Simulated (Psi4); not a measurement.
# One shape, several levels: SiH4 (silane)

Wanted: a comparison of 6 runs (B3LYP/6-31G*, B3LYP/cc-pVTZ, M06-L/cc-pVTZ, PBE0/cc-pVTZ, TPSS/cc-pVTZ) of SiH4 (silane). 

The calculation is run with Psi4 1.11.

3 further runs of the same task are left out: 3 that didn't finish.

**Experimental background.**

All values here are for the gas-phase molecule and come from reference works, so they suit general comparison rather than fine tests. The Si–H bond length is given as 1.480 ± 0.005 Å [3], with 1.479 Å [1] and 1.481 Å [2] beside it.

The vibrational fundamentals include the symmetric stretch ν₁ (a₁) at 2187.0 cm⁻¹, the antisymmetric stretch ν₃ (t₂) at 2190.6 cm⁻¹ and the bend ν₄ (t₂) at 914.2 cm⁻¹ [7]. Anharmonicity puts the observed stretches roughly 80 cm⁻¹ below harmonic frequencies, far more than the gap between the two.

The standard enthalpy of formation of the gas is 34.3 kJ/mol [4]; another compilation gives 8.2 kcal/mol at 298.15 K [6], which is the same value within rounding. Relative to a static reaction energy from solid silicon and H₂, zero-point motion raises the enthalpy by about 20 kJ/mol, and thermal terms at room temperature lower it by about 10 kJ/mol.

The first ionisation energy is 11.00 ± 0.02 eV [10]. This corresponds to the adiabatic threshold; vertical ionisation lies more than 1 eV higher, because the cation distorts strongly from the tetrahedral shape.

For the Si 2p core level, Rydberg series limits in soft X-ray absorption lie at 107.2 eV (2p₃/₂) and 107.8 eV (2p₁/₂) [9]. The difference of 0.6 eV is the spin-orbit splitting. Photoelectron spectroscopy gives a Si 2p binding energy of 107.1 eV [12], slightly below both limits.

Gas-kinetic measurements give Arrhenius activation energies for hydrogen abstraction. For attack by CF₃ they are 4.9 kcal/mol with SiH₄ and 6.0 kcal/mol with SiD₄; for CH₃ they are 6.9 and 8.2 kcal/mol [8]. Deuteration thus raises the activation energy by 1.1 and 1.3 kcal/mol, in the direction expected from the lower zero-point energy of the Si–D bond. These are fitted rate parameters, not classical barrier heights.

The remaining values are less secure. The bend ν₂ (e) is listed at 974.6 cm⁻¹ [7], a little above the usual value of about 970 cm⁻¹. Stretching frequencies of 2180 cm⁻¹ (symmetric) and 2183 cm⁻¹ (antisymmetric) [1] are old and several cm⁻¹ too low. A formation enthalpy of 30.54 kJ/mol [5] is likewise an older figure, below the now usual 34 kJ/mol. The average dipole polarizability of 5.44 × 10⁻²⁴ cm³ [11] is unusually high, the usual value being about 4.8 × 10⁻²⁴ cm³.

Sources

[1] a printed reference work, on XH stretching frequencies of simple hydrides
[2] a printed reference work, on equilibrium geometries of small hydride molecules
[3] a printed reference work, on bond lengths and angles of inorganic molecules
[4] a printed reference work, on standard thermodynamic data of inorganic substances
[5] a printed reference work, on standard thermochemical data of inorganic and organic substances
[6] a printed reference work, on standard thermochemical properties of inorganic compounds
[7] a printed reference work, on vibrational frequencies of small polyatomic molecules
[8] a printed reference work, on gas-phase hydrogen abstraction by radicals from silanes
[9] a printed reference work, on synchrotron absorption and photoionization spectroscopy of molecules
[10] a printed reference work, on ionisation energies of gas-phase atoms and small molecules
[11] a printed reference work, on average electric dipole polarizabilities of molecules
[12] a printed reference work, on core-level binding energies from photoelectron spectroscopy

The runs below aren't set against these values.

## Step 1: The structure to begin with

SiH4 has 5 atoms, charge 0, and is taken as a singlet. As SMILES, `[SiH4]`. The Si1–H5 distance was set to 2.672 Å, away from the relaxed value. At this shape a bond of the SMILES string is far longer than usual.

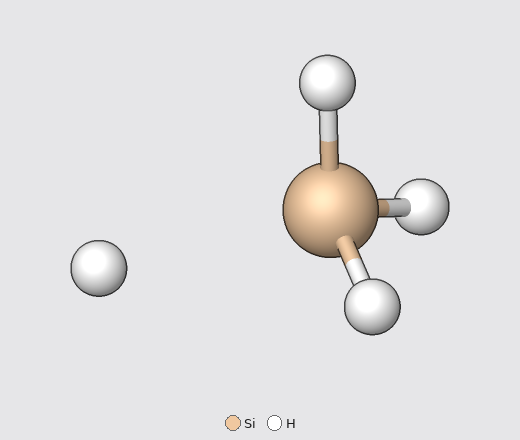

The structure, seen from a chosen angle (silicon light orange, hydrogen white).

## Step 2: A single-point energy at B3LYP/6-31G(d) (spherical functions) (run 1)

Contents of h4si.py:

```python
import psi4

psi4.set_memory('1600 MB')
psi4.set_num_threads(1)
psi4.core.set_output_file('output.dat', False)

mol = psi4.geometry("""
0 1
Si    -0.70824290    -2.09192493     0.39905725
H      1.12025610    -3.39281239     2.08280322
H     -3.22346837    -2.00707623     1.63890656
H     -0.90685311    -3.49088918    -2.02451651
H      0.88533669     2.61500301    -0.49926564
units au
symmetry c1
no_reorient
no_com
""")

psi4.set_options({
    'basis': '6-31G*',
    'reference': 'rks',
    'puream': True,
    'e_convergence': 1e-09,
    'd_convergence': 1e-08,
    'scf_type': 'pk',
    'dft_radial_points': 99,
    'dft_spherical_points': 590,
})

E, wfn = psi4.energy("b3lyp", return_wfn=True)
psi4.oeprop(wfn, "MAYER_INDICES", "QUADRUPOLE", "WIBERG_LOWDIN_INDICES", title="B3LYP")
print(f'b3lyp energy: {E:.10f} Eh')
```

Command:

```bash
$ python h4si.py
```

output.dat:

```text
[...]
  Running in c1 symmetry.
[...]
  Nuclear repulsion =   18.856460818009932
[...]
  Multiplicity = 1
[...]
  Nalpha       = 9
  Nbeta        = 9
[...]
    Number of basis functions: 26
[...]
   @RKS iter   1:  -291.70953805613283   -3.81673e-01   8.15994e-03 DIIS/ADIIS
[...]
   @RKS iter   9:  -291.76234024017896   -6.08225e-12   9.17994e-09 DIIS
[...]
  @RKS Final Energy:  -291.76234024017896
   => Energetics <=
    Nuclear Repulsion Energy =             18.8564608180099320
    One-Electron Energy =                -440.2741961828874082
    Two-Electron Energy =                 147.5896864066573357
    DFT Exchange-Correlation Energy =     -17.9342912819588243
    Empirical Dispersion Energy =           0.0000000000000000
    VV10 Nonlocal Energy =                  0.0000000000000000
    Total Energy =                       -291.7623402401790145
[...]
 Multipole Moments:
 ------------------------------------------------------------------------------------
     Multipole            Electronic (a.u.)      Nuclear  (a.u.)        Total (a.u.)
 ------------------------------------------------------------------------------------
 L = 1.  Multiply by 2.5417464519 to convert [e a0] to [Debye]
 Dipole X            :         11.8350440          -12.0401293           -0.2050853
 Dipole Y            :         34.9569387          -35.5627238           -0.6057851
 Dipole Z            :         -6.6692766            6.7847291            0.1154525
 Magnitude           :                                                    0.6498960
 L = 2.  Multiply by 1.3450342976 to convert [e a0^2] to [Debye ang]
 Quadrupole XX       :        -32.7534033           20.2744378          -12.4789656
 Quadrupole XY       :        -28.7354715           28.8920835            0.1566120
[...]
```

Standard output:

```text
b3lyp energy: -291.7623402402 Eh
```

It took 6.3 s on 1 thread of Intel Xeon Platinum 8223CL at 3.00GHz (Skylake/Cascade Lake), shared host; peak memory 0.42 GiB.

## Step 3: Energy and gradient at B3LYP/6-31G(d) (Cartesian functions) (run 2)

Contents of calc.py:

```python
import psi4

psi4.set_memory(1600000000)
psi4.set_num_threads(1)
psi4.set_output_file('h4si.out', False)

molecule = psi4.geometry("""
0 1
Si    -0.70824290    -2.09192493     0.39905725
H      1.12025610    -3.39281239     2.08280322
H     -3.22346837    -2.00707623     1.63890656
H     -0.90685311    -3.49088918    -2.02451651
H      0.88533669     2.61500301    -0.49926564
units bohr
symmetry c1
""")

psi4.set_options({
    'basis': '6-31G*',
    'puream': False,
    'e_convergence': 1e-09,
    'd_convergence': 1e-08,
    'scf_type': 'pk',
    'dft_radial_points': 99,
    'dft_spherical_points': 590,
})

E, wfn = psi4.gradient('B3LYP', return_wfn=True)
psi4.oeprop(wfn, 'DIPOLE', 'LOWDIN_CHARGES', 'MULLIKEN_CHARGES', title='B3LYP')
print('gradient / Eh bohr^-1')
print(E.np.round(6))
print(f'energy = {wfn.energy():.10f} Eh')
for k, v in sorted(psi4.core.scalar_variables().items()):
    print(f'{k:45s} {v:18.10f}')
```

Command:

```bash
$ python calc.py
```

h4si.out:

```text
[...]
  Running in c1 symmetry.
[...]
  Nuclear repulsion =   18.856460818009932
[...]
  Multiplicity = 1
[...]
  Nalpha       = 9
  Nbeta        = 9
[...]
    Number of basis functions: 27
[...]
   @RKS iter   1:  -291.71033297665406   -3.80892e-01   8.08956e-03 ADIIS/DIIS
[...]
   @RKS iter   9:  -291.76404301309748   -4.54747e-12   9.74414e-09 DIIS
[...]
    Orbital Energies [Eh]
    ---------------------
    Doubly Occupied:
       1A    -66.177804     2A     -5.326020     3A     -3.686428
       4A     -3.683182     5A     -3.683181     6A     -0.552576
       7A     -0.374197     8A     -0.374165     9A     -0.258297
[...]
  @RKS Final Energy:  -291.76404301309748
   => Energetics <=
    Nuclear Repulsion Energy =             18.8564608180099320
    One-Electron Energy =                -440.2266302138253309
    Two-Electron Energy =                 147.5304684967277353
    DFT Exchange-Correlation Energy =     -17.9243421140097894
    Empirical Dispersion Energy =           0.0000000000000000
    VV10 Nonlocal Energy =                  0.0000000000000000
    Total Energy =                       -291.7640430130974778
[...]
  -Total Gradient:
     Atom            X                  Y                   Z
    ------   -----------------  -----------------  -----------------
       1       -0.011155518554    -0.032960767325     0.006255518969
       2       -0.002354687017    -0.004052356163     0.000164582492
       3       -0.000477218374    -0.004652592539     0.000358071751
       4       -0.001475548559    -0.004006156847     0.001936628031
       5        0.015463002253     0.045671881760    -0.008714467662
[...]
```

Standard output:

```text
gradient / Eh bohr^-1
[[-0.011156 -0.032961  0.006256]
 [-0.002355 -0.004052  0.000165]
 [-0.000477 -0.004653  0.000358]
 [-0.001476 -0.004006  0.001937]
 [ 0.015463  0.045672 -0.008714]]
energy = -291.7640430131 Eh
CURRENT ENERGY                                   -291.7640430131
CURRENT REFERENCE ENERGY                         -291.7640430131
DD SOLVATION ENERGY                                 0.0000000000
DFT FUNCTIONAL TOTAL ENERGY                      -291.7640430131
DFT TOTAL ENERGY                                 -291.7640430131
DFT VV10 ENERGY                                     0.0000000000
DFT XC ENERGY                                     -17.9243421140
GRID ELECTRONS ALPHA                                9.0000000329
GRID ELECTRONS BETA                                 9.0000000329
GRID ELECTRONS TOTAL                               18.0000000657
NUCLEAR REPULSION ENERGY                           18.8564608180
ONE-ELECTRON ENERGY                              -440.2266302138
PCM POLARIZATION ENERGY                             0.0000000000
PE ENERGY                                           0.0000000000
SCF ITERATION ENERGY                             -291.7640430131
SCF ITERATIONS                                      9.0000000000
SCF TOTAL ENERGY                                 -291.7640430131
TWO-ELECTRON ENERGY                               147.5304684967
XC GRID RADIAL POINTS                              99.0000000000
XC GRID SPHERICAL POINTS                          590.0000000000
XC GRID TOTAL POINTS                           281213.0000000000
```

Run time: 6.9 s. Hardware: 1 thread of Intel Xeon Platinum 8223CL at 3.00GHz (Skylake/Cascade Lake), shared host; peak memory 0.43 GiB.

Runs 3 to 5 aren't shown in full; the table further down has their settings and results.

## Step 4: Energy and forces at TPSS/cc-pVTZ (run 6)

Contents of h4si.xyz:

```xyz
5
H4Si
Si    -0.374786    -1.106999     0.211172
H      0.592814    -1.795399     1.102172
H     -1.705786    -1.062099     0.867272
H     -0.479886    -1.847299    -1.071328
H      0.468500     1.383800    -0.264200
```

Contents of job.py:

```python
import psi4

psi4.set_memory(1600000000)
psi4.set_num_threads(1)
psi4.core.set_output_file('run.log', False)

with open('h4si.xyz') as f:
    atoms = ''.join(f.readlines()[2:])
mol = psi4.geometry('0 1\n' + atoms + 'symmetry c1\nno_reorient\nno_com')

options = {'basis': 'cc-pVTZ', 'reference': 'rks', 'puream': True, 'e_convergence': 1e-09, 'd_convergence': 1e-08, 'scf_type': 'pk', 'dft_radial_points': 99, 'dft_spherical_points': 590}
psi4.set_options(options)

energy_value, wavefunction = psi4.gradient('tpss', molecule=mol, return_wfn=True)
print('gradient / Eh bohr^-1')
print(energy_value.np.round(6))
print(f'energy = {wavefunction.energy():.10f} Eh')
```

Command:

```bash
$ python job.py
```

run.log:

```text
[...]
  Running in c1 symmetry.
[...]
  Nuclear repulsion =   18.856460804808737
[...]
  Multiplicity = 1
[...]
  Nalpha       = 9
  Nbeta        = 9
[...]
    Number of basis functions: 90
[...]
   @RKS iter   1:  -291.72500854989175   -3.13429e-01   3.76341e-03 ADIIS/DIIS
[...]
   @RKS iter  10:  -291.80487012546411   -1.68825e-11   5.49966e-09 DIIS
[...]
    Orbital Energies [Eh]
    ---------------------
    Doubly Occupied:
       1A    -65.741512     2A     -5.159107     3A     -3.536513
       4A     -3.532024     5A     -3.532023     6A     -0.510925
       7A     -0.343650     8A     -0.343619     9A     -0.240039
[...]
  @RKS Final Energy:  -291.80487012546411
   => Energetics <=
    Nuclear Repulsion Energy =             18.8564608048087372
    One-Electron Energy =                -440.2788127677677039
    Two-Electron Energy =                 151.8645694349764312
    DFT Exchange-Correlation Energy =     -22.2470875974816167
    Empirical Dispersion Energy =           0.0000000000000000
    VV10 Nonlocal Energy =                  0.0000000000000000
    Total Energy =                       -291.8048701254641060
[...]
  -Total Gradient:
     Atom            X                  Y                   Z
    ------   -----------------  -----------------  -----------------
       1       -0.010467166423    -0.030926651332     0.005867657991
       2       -0.002059781356    -0.004430610232     0.000504167934
       3       -0.000992108231    -0.004772595776     0.000614810722
       4       -0.001558498293    -0.004402746219     0.001510080827
       5        0.015077377104     0.044532891803    -0.008497151908
[...]
```

On the terminal:

```text
gradient / Eh bohr^-1
[[-0.010467 -0.030927  0.005868]
 [-0.00206  -0.004431  0.000504]
 [-0.000992 -0.004773  0.000615]
 [-0.001558 -0.004403  0.00151 ]
 [ 0.015077  0.044533 -0.008497]]
energy = -291.8048701255 Eh
```

Run time: 41 s. Hardware: 1 thread of Intel Xeon Platinum 8223CL at 3.00GHz (Skylake/Cascade Lake), shared host; peak memory 1.1 GiB.

## Step 5: Overview of the runs

```tsv
run	level	task	Cartesian functions	energy (Eh)	dipole moment (D)	HOMO energy (eV)	LUMO energy (eV)	wall time
1	B3LYP/6-31G* (spherical functions)	energy	no	-291.762340	1.65	-7.03	-2.85	6.3 s
2	B3LYP/6-31G* (Cartesian functions)	gradient	yes	-291.764043	1.65	-7.03	-2.85	6.9 s
3	B3LYP/cc-pVTZ	gradient	no	-291.799239	1.81	-7.14	-3.08	21 s
4	M06-L/cc-pVTZ	gradient	no	-291.771188	1.96	-6.54	-3.44	36 s
5	PBE0/cc-pVTZ	gradient	no	-291.636625	1.76	-7.29	-2.85	20 s
6	TPSS/cc-pVTZ	gradient	no	-291.804870	1.72	-6.53	-3.51	41 s
```

## Step 6: Outcome

| quantity | value |
| --- | --- |
| run 6: total energy | -291.80487 Eh |
| run 6: dipole moment | 1.72 D |
| run 6: HOMO energy | -6.53 eV |
| run 6: LUMO energy | -3.51 eV |
| run 6: HOMO–LUMO gap | 3.02 eV |
| run 6: largest force on an atom | 2.457 eV/Å |

In words: The dipole moment (its size) runs from 1.65 D (B3LYP/6-31G*) to 1.96 D (M06-L/cc-pVTZ). The two ends differ in method and basis. The HOMO–LUMO gap runs from 3.02 eV (TPSS/cc-pVTZ) to 4.45 eV (PBE0/cc-pVTZ). Totals of different functionals can't be ranked against each other. In runs 1, 2, 3, 4, 5, 6 a closed-shell determinant meets a far-stretched bond, which it describes badly. All runs together took 2.2 min, the longest 41 s.
